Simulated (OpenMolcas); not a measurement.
**SiH (SMILES [SiH]) at 6 levels**

We compute a comparison of 6 runs (U-r2SCAN/6-311G, UB3LYP/6-311G, UM06-2X/6-311G, UPBE/6-311G, UPBE0/6-311G, USVWN5/6-311G) of SiH. 

Program for the calculation: OpenMolcas 26.06.

1 further run of the same task is left out (set aside as unsound or not needed).

**What is known from experiment.**

Silylidyne, SiH: measured properties of the free radical

All values refer to the gas-phase diatomic molecule and, apart from the plasma measurement, describe its ground state. All are taken from reference works.

Electronic spectroscopy gives the rotational constant of the X ²Π state, B_e = 7.500 cm⁻¹ [5]. For ²⁸SiH this constant corresponds to the compiled bond lengths, which are 1.520 Å [2] and 1.521 Å [3].

For the vibration, molecular spectroscopy gives a harmonic wavenumber ω_e of 2045 cm⁻¹ for ²⁸SiH [4], while another compilation has 2041.8 cm⁻¹ [2]. Both are harmonic constants, so they compare directly with a calculated harmonic frequency and not with an anharmonic fundamental.

Laser-induced fluorescence detects the radical in silane or disilane plasmas, where it is excited from X ²Π to A ²Δ at 413 nm [6]. This corresponds to a photon energy of about 3.0 eV.

The compiled dissociation energy D₀ is 3.06 eV [4]. It is counted from the lowest vibrational level, so a well depth calculated without zero-point energy should be larger by roughly 0.13 eV, which far exceeds the last digit quoted.

Compiled thermochemical data give an enthalpy of formation from the elements of 376.6 ± 8.4 kJ/mol at 298 K [1]. That uncertainty, nearly 0.1 eV, limits how closely the value can test a calculated energy.

Sources

[1] a printed reference work, on enthalpies of formation of free radicals
[2] a printed reference work, on ab initio calculations of small molecule properties
[3] a printed reference work, on bond force constants and lengths of diatomic molecules
[4] a printed reference work, on spectroscopic constants of diatomic molecules
[5] a printed reference work, on spectroscopic constants of diatomic molecules
[6] a printed reference work, on laser-induced fluorescence detection of plasma species

This is context; the session makes no direct comparison.

### 1 Starting point

The species is SiH (2 atoms), meant as a doublet with charge 0. SMILES: `[SiH]`. The Si1–H2 distance was set to 2.681 Å, away from the relaxed value.

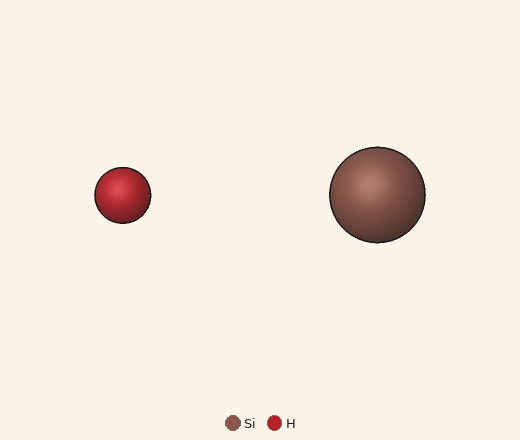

The structure, seen from a chosen angle (silicon brown, hydrogen red).

### 2 A single-point energy at U-r2SCAN/6-311G (run 1)

struct.xyz reads:

```xyz
2

Si     0.000000     0.000000    -1.156360
H      0.000000     0.000000     1.524140
```

mol.inp reads:

```
&GATEWAY
  BASLIB=$CurrDir
  COORD=struct.xyz
  BASIS=6-311G
  GROUP=NoSym

&SEWARD
  GRIDINPUT
  Grid=UltraFine
  End of Grid

&SCF
  UHF
  SPIN=2
  KSDFT=2
  1.0 MGGA_X_R2SCAN
  1.0 MGGA_C_R2SCAN
  THRESHOLDS=1e-10 1e-07 1e-07 1e-05
  PRORBITALS=1 1
```

The basis set 6-311G is read from a file made from the Basis Set Exchange's data (not shown).

Command:

```bash
export MOLCAS_MEM=1860
pymolcas mol.inp > mol.log
```

Log:

```text
--- Start Module: gateway ---
[...]
--- Stop Module: gateway /rc=_RC_ALL_IS_WELL_ ---
--- Start Module: seward ---
[...]
      Basis functions           24
--- Stop Module: seward /rc=_RC_ALL_IS_WELL_ ---
--- Start Module: scf ---
[...]
       Convergence after  70 Iterations
[...]
::    Total KS-DFT energy                            -289.8663354105
[...]
      Total spin, S                                     0.7104795094
[...]
      Total electronic charge=   15.000000
      Total            charge=   -0.000000
[...]
      Dipole Moment (debye):
      Origin of the operator (angstrom)=    0.0000    0.0000   -1.0632
                   X=  5.2885E-12               Y=  7.1746E-13               Z= -1.6845E+00           Total=  1.6845E+00
      Quadrupole Moment (debye*angstrom):
[...]
--- Stop Module: scf /rc=_RC_ALL_IS_WELL_ ---
[...]
```

Run time: 20 s. Hardware: 1 thread of Arm Neoverse V1, shared host; peak memory 0.37 GiB.

### 3 The energy at UB3LYP/6-311G (run 2)

struct.xyz is that of step 2.

mol.inp reads:

```
&GATEWAY
  BasLib = $CurrDir
  Coord = struct.xyz
  Basis = 6-311G
  Group = NoSym

&SEWARD
  GridInput
  Grid=UltraFine
  End of Grid

&SCF
  UHF
  Spin = 2
  KSDFT = B3LYP
  Thresholds = 1e-10 1e-07 1e-07 1e-05
  PrOrbitals = 1 1
```

The basis set 6-311G is read from a file made from the Basis Set Exchange's data (not shown).

Command:

```bash
export MOLCAS_MEM=1860
pymolcas mol.inp > mol.log
```

Log:

```text
--- Start Module: gateway ---
[...]
--- Stop Module: gateway /rc=_RC_ALL_IS_WELL_ ---
--- Start Module: seward ---
[...]
      Basis functions           24
--- Stop Module: seward /rc=_RC_ALL_IS_WELL_ ---
--- Start Module: scf ---
[...]
       Convergence after  19 Iterations
[...]
::    Total KS-DFT energy                            -289.9234705092
[...]
      Total spin, S                                     0.6477929837
[...]
      Total electronic charge=   15.000000
      Total            charge=   -0.000000
[...]
      Dipole Moment (debye):
      Origin of the operator (angstrom)=    0.0000    0.0000   -1.0632
                   X= -9.5787E-16               Y= -1.6547E-15               Z= -2.2240E+00           Total=  2.2240E+00
      Quadrupole Moment (debye*angstrom):
[...]
--- Stop Module: scf /rc=_RC_ALL_IS_WELL_ ---
[...]
```

It took 5.7 s on 1 thread of Arm Neoverse V1, shared host; peak memory 0.37 GiB.

Runs 3 to 5 aren't shown in full; the table further down has their settings and results.

### 4 The energy at USVWN5/6-311G (run 6)

struct.xyz is that of step 3.

mol.inp reads:

```
* HSi Kohn-Sham DFT
>>> EXPORT MOLCAS_PRINT=2
&GATEWAY
BasLib=$CurrDir
Coord=struct.xyz
Basis=6-311G
Group=NoSym
&SEWARD
GridInput
Grid=UltraFine
End of Grid
&SCF
UHF
Spin=2
KSDFT=SVWN5
Thresholds=1e-10 1e-07 1e-07 1e-05
PrOrbitals=1 1
```

The basis set 6-311G is read from a file made from the Basis Set Exchange's data (not shown).

Command:

```bash
export MOLCAS_MEM=1860
pymolcas mol.inp > mol.log
```

Log:

```text
--- Start Module: gateway ---
[...]
--- Stop Module: gateway /rc=_RC_ALL_IS_WELL_ ---
--- Start Module: seward ---
[...]
      Basis functions           24
--- Stop Module: seward /rc=_RC_ALL_IS_WELL_ ---
--- Start Module: scf ---
[...]
       Convergence after  16 Iterations
[...]
::    Total KS-DFT energy                            -288.7296826971
[...]
      Total spin, S                                     0.5404825569
[...]
      Total electronic charge=   15.000000
      Total            charge=   -0.000000
[...]
      Dipole Moment (debye):
      Origin of the operator (angstrom)=    0.0000    0.0000   -1.0632
                   X= -6.1893E-16               Y= -4.3811E-18               Z= -2.2085E+00           Total=  2.2085E+00
      Quadrupole Moment (debye*angstrom):
[...]
--- Stop Module: scf /rc=_RC_ALL_IS_WELL_ ---
[...]
```

Run time: 3.9 s. Hardware: 1 thread of Arm Neoverse V1, shared host; peak memory 0.37 GiB.

### 5 Overview of the runs

| run | level | energy (Eh) | dipole moment (D) | HOMO energy (eV) | LUMO energy (eV) | wall time |
| --- | --- | --- | --- | --- | --- | --- |
| 1 | U-r2SCAN/6-311G | -289.866335 | 1.68 | -5.24 | -4.62 | 20 s |
| 2 | UB3LYP/6-311G | -289.923471 | 2.22 | -5.75 | -4.02 | 5.7 s |
| 3 | UM06-2X/6-311G | -289.869344 | 1.87 | -6.66 | -2.83 | 19 s |
| 4 | UPBE/6-311G | -289.751068 | 2.22 | -5.01 | -4.84 | 4.8 s |
| 5 | UPBE0/6-311G | -289.771476 | 1.75 | -5.99 | -3.86 | 5.1 s |
| 6 | USVWN5/6-311G | -288.729683 | 2.21 | -5.01 | -4.94 | 3.9 s |

### 6 What came out

| quantity | value |
| --- | --- |
| run 6: total energy | -288.72968 Eh |
| run 6: dipole moment | 2.21 D |
| run 6: HOMO energy (highest over α and β) | -5.01 eV |
| run 6: LUMO energy (lowest over α and β) | -4.94 eV |
| run 6: ⟨S²⟩ | 0.833 |

The dipole moment (its size) runs from 1.68 D (U-r2SCAN/6-311G) to 2.22 D (UB3LYP/6-311G). Totals of different functionals can't be ranked against each other. Spin contamination of the reference: run 1 ⟨S²⟩ = 1.22, run 5 ⟨S²⟩ = 1.20, run 3 ⟨S²⟩ = 1.18, run 2 ⟨S²⟩ = 1.07, run 4 ⟨S²⟩ = 0.93. All runs together took 59 s, the longest 20 s.
